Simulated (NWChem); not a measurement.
**B3LYP/STO-3G (DKH2, COSMO-KS dioxane) run of SiH2 (SMILES [SiH2])**

What is the energy difference between two shapes of SiH2 at B3LYP/STO-3G (DKH2, COSMO-KS dioxane)? 

The calculation is run with NWChem 7.3.0.

5 further runs of the same task are left out: 3 that didn't finish, 2 set aside as unsound or not needed.

**What is known from experiment.**

Silylene is a bent molecule with a singlet ground state, in which silicon keeps a lone pair of largely s character and binds the two hydrogens mainly through its p orbitals, so that the H–Si–H angle lies close to a right angle. Reference works give this angle as 92.5° [1] and, for the effective r₀ structure, 92.1° [4]; the Si–H bond length is given as 0.1516 nm [1].

The compiled rotational constants of the ground vibrational level are A₀ = 8.096 cm⁻¹, B₀ = 7.021 cm⁻¹ and C₀ = 3.700 cm⁻¹ [4]. Zero-point motion lowers them slightly, by roughly 2% or less, from the constants of the static equilibrium geometry.

The lone pair also governs the lowest singlet excitation, Ã ¹B₁ ← X̃¹A₁, which promotes one of its electrons into the empty out-of-plane p orbital. Laser-induced fluorescence in silane or disilane plasmas uses excitation at 580 nm [5]. This wavelength pumps a single vibronic band, and is neither an absorption maximum nor a vertical excitation energy.

For the energy of forming the molecule from the elements, a reference work gives an enthalpy of 273 ± 2 kJ/mol for the singlet at 298 K [3]. Older compiled values are lower: kinetic work is quoted at 243, 248, 254 ± 5 and 256 ± 5 kJ/mol [1], and another compilation gives 245.2 ± 15 kJ/mol at 298 K [2]. Later work supports a value near 273 kJ/mol, which is therefore the one to set beside a calculation. The comparison requires the singlet state, since the triplet lies well above it. As compiled figures, these values suit a general check of structure and energetics better than a fine test of method.

Sources

[1] a printed reference work, on structures and heats of formation of silylenes
[2] a printed reference work, on heats of formation of free radicals
[3] a printed reference work, on enthalpies of formation of free radicals
[4] a printed reference work, on rotational constants and geometry of small molecules
[5] a printed reference work, on laser-induced fluorescence detection of plasma species

This is context; the session makes no direct comparison.

### 1 The system as given

SiH2: 3 atoms, total charge 0, spin state singlet. SMILES: `[SiH2]`. Geometry: relaxed at PBE0-D4/def2-TZVP.

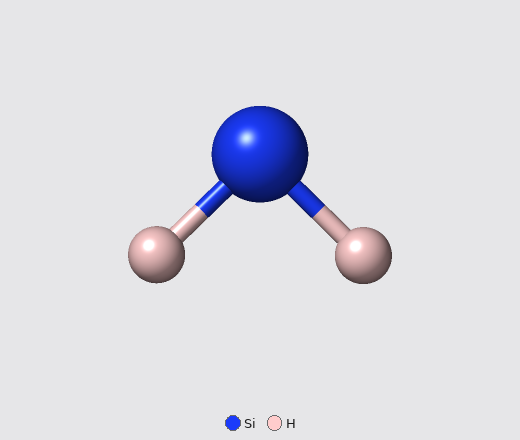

Viewed from a chosen angle; silicon blue, hydrogen pink.

### 2 Energy and forces at B3LYP/STO-3G (DKH2, COSMO-KS dioxane)

h2si.nw reads:

```
echo
start h2si
memory stack 880 mb heap 220 mb global 1100 mb
charge 0

geometry noautosym nocenter
  zmatrix
    Si
    H 1 r2
    H 1 r3 2 a3
  variables
    r2 1.525397
    r3 1.525426
    a3 91.17418
  end
end

basis
  * library STO-3G
end

relativistic
  douglas-kroll dkh
end

cosmo
  solvent dioxane
  do_cosmo_ks true
end

dft
  xc b3lyp
  grid medium
  print medium
end

task dft gradient
```

On the command line:

```bash
nwchem h2si.nw > h2si.out
```

What it wrote:

```text
[...]
          Wavefunction type:  closed shell.
          No. of atoms     :     3
          No. of electrons :    16
[...]
          Charge           :     0
          Spin multiplicity:     1
[...]
          AO basis - number of functions:    11
[...]
              XC Information
              --------------
                         B3LYP Method XC Potential
                     Hartree-Fock (Exact) Exchange  0.200
                        Slater Exchange Functional  0.800 local
                    Becke 1988 Exchange Functional  0.720 non-local
              Lee-Yang-Parr Correlation Functional  0.810
                  VWN I RPA Correlation Functional  0.190 local
[...]
 d= 0,ls=0.0,diis     1   -287.6803699004 -2.98D+02  4.48D-02  5.53D-02     0.3
[...]
 d= 0,ls=0.0,diis     4   -287.6924354933 -2.71D-09  9.83D-07  1.95D-11     1.2
         Total DFT energy =     -287.692435493327
      One electron energy =     -420.214981803022
           Coulomb energy =      144.286052899154
    Exchange-Corr. energy =      -21.721348153327
 Nuclear repulsion energy =        9.956245809510
             COSMO energy =        0.001595754358
[...]
  wavefunction    = closed shell
[...]
                         DFT ENERGY GRADIENTS
    atom               coordinates                        gradient
                 x          y          z           x          y          z
   1 Si      0.000000   0.000000   0.000000   -0.010497  -0.000000  -0.010250
   2 H       0.000000   0.000000   2.882582   -0.002497   0.000000   0.013013
   3 H       2.882032   0.000000  -0.059071    0.012994   0.000000  -0.002764
[...]
```

Run time: 2.3 s. Hardware: 1 thread of AMD EPYC 7B13 (Zen 3), shared host; peak memory 0.11 GiB.

### 3 The distorted shape

h2si.nw reads:

```
start h2si
title "H2Si B3LYP"
memory 2200 mb
charge 0
geometry noautosym nocenter
zmatrix
  Si
  H 1 r2
  H 1 r3 2 a3
variables
  r2 1.499787
  r3 1.465681
  a3 88.986
end
end
basis
* library STO-3G
end
relativistic
douglas-kroll dkh
end
cosmo
solvent dioxane
do_cosmo_ks true
end
dft
xc b3lyp
grid medium
print medium
end
task dft gradient
```

On the command line:

```bash
nwchem h2si.nw > h2si.out
```

What it wrote:

```text
[...]
          Wavefunction type:  closed shell.
          No. of atoms     :     3
          No. of electrons :    16
[...]
          Charge           :     0
          Spin multiplicity:     1
[...]
          AO basis - number of functions:    11
[...]
              XC Information
              --------------
                         B3LYP Method XC Potential
                     Hartree-Fock (Exact) Exchange  0.200
                        Slater Exchange Functional  0.800 local
                    Becke 1988 Exchange Functional  0.720 non-local
              Lee-Yang-Parr Correlation Functional  0.810
                  VWN I RPA Correlation Functional  0.190 local
[...]
 d= 0,ls=0.0,diis     1   -287.6829242135 -2.98D+02  3.94D-02  4.99D-02     0.3
[...]
 d= 0,ls=0.0,diis     4   -287.6930231313 -3.31D-09  8.04D-07  1.29D-11     1.3
         Total DFT energy =     -287.693023131345
      One electron energy =     -420.802950749275
           Coulomb energy =      144.594444029146
    Exchange-Corr. energy =      -21.735538576525
 Nuclear repulsion energy =       10.248930429426
             COSMO energy =        0.002091735882
[...]
  wavefunction    = closed shell
[...]
                         DFT ENERGY GRADIENTS
    atom               coordinates                        gradient
                 x          y          z           x          y          z
   1 Si      0.000000   0.000000   0.000000    0.010879  -0.000000  -0.004062
   2 H       0.000000   0.000000   2.834186    0.001132   0.000000   0.003111
   3 H       2.769302   0.000000   0.049015   -0.012011   0.000000   0.000951
[...]
```

Wall time 2.4 s (1 thread of AMD EPYC 7B13 (Zen 3), shared host); peak memory 0.11 GiB.

### 4 Summary of results

At B3LYP/STO-3G (DKH2, COSMO-KS dioxane):

```
                                   quantity          value
                  first shape: total energy  -287.69244 Eh
                 first shape: dipole moment         0.20 D
                   first shape: HOMO energy       -3.46 eV
                   first shape: LUMO energy        1.00 eV
                 first shape: HOMO–LUMO gap        4.45 eV
    first shape: solvent term in the energy    -2.8 kJ/mol
      first shape: largest force on an atom     0.754 eV/Å
              distorted shape: total energy  -287.69302 Eh
             distorted shape: dipole moment         0.15 D
               distorted shape: HOMO energy       -3.49 eV
               distorted shape: LUMO energy        1.02 eV
             distorted shape: HOMO–LUMO gap        4.51 eV
distorted shape: solvent term in the energy    -2.8 kJ/mol
  distorted shape: largest force on an atom     0.620 eV/Å
     energy change with the atoms displaced      -0.016 eV
```

In words: With the atoms displaced the energy falls by 0.02 eV (0.4 kcal/mol). The first shape isn't relaxed at this level, so the change isn't measured from a minimum. The minimal basis adds a large error of its own. The largest force (first shape) is 0.75 eV/Å: the shape isn't a stationary point for this species at this level.
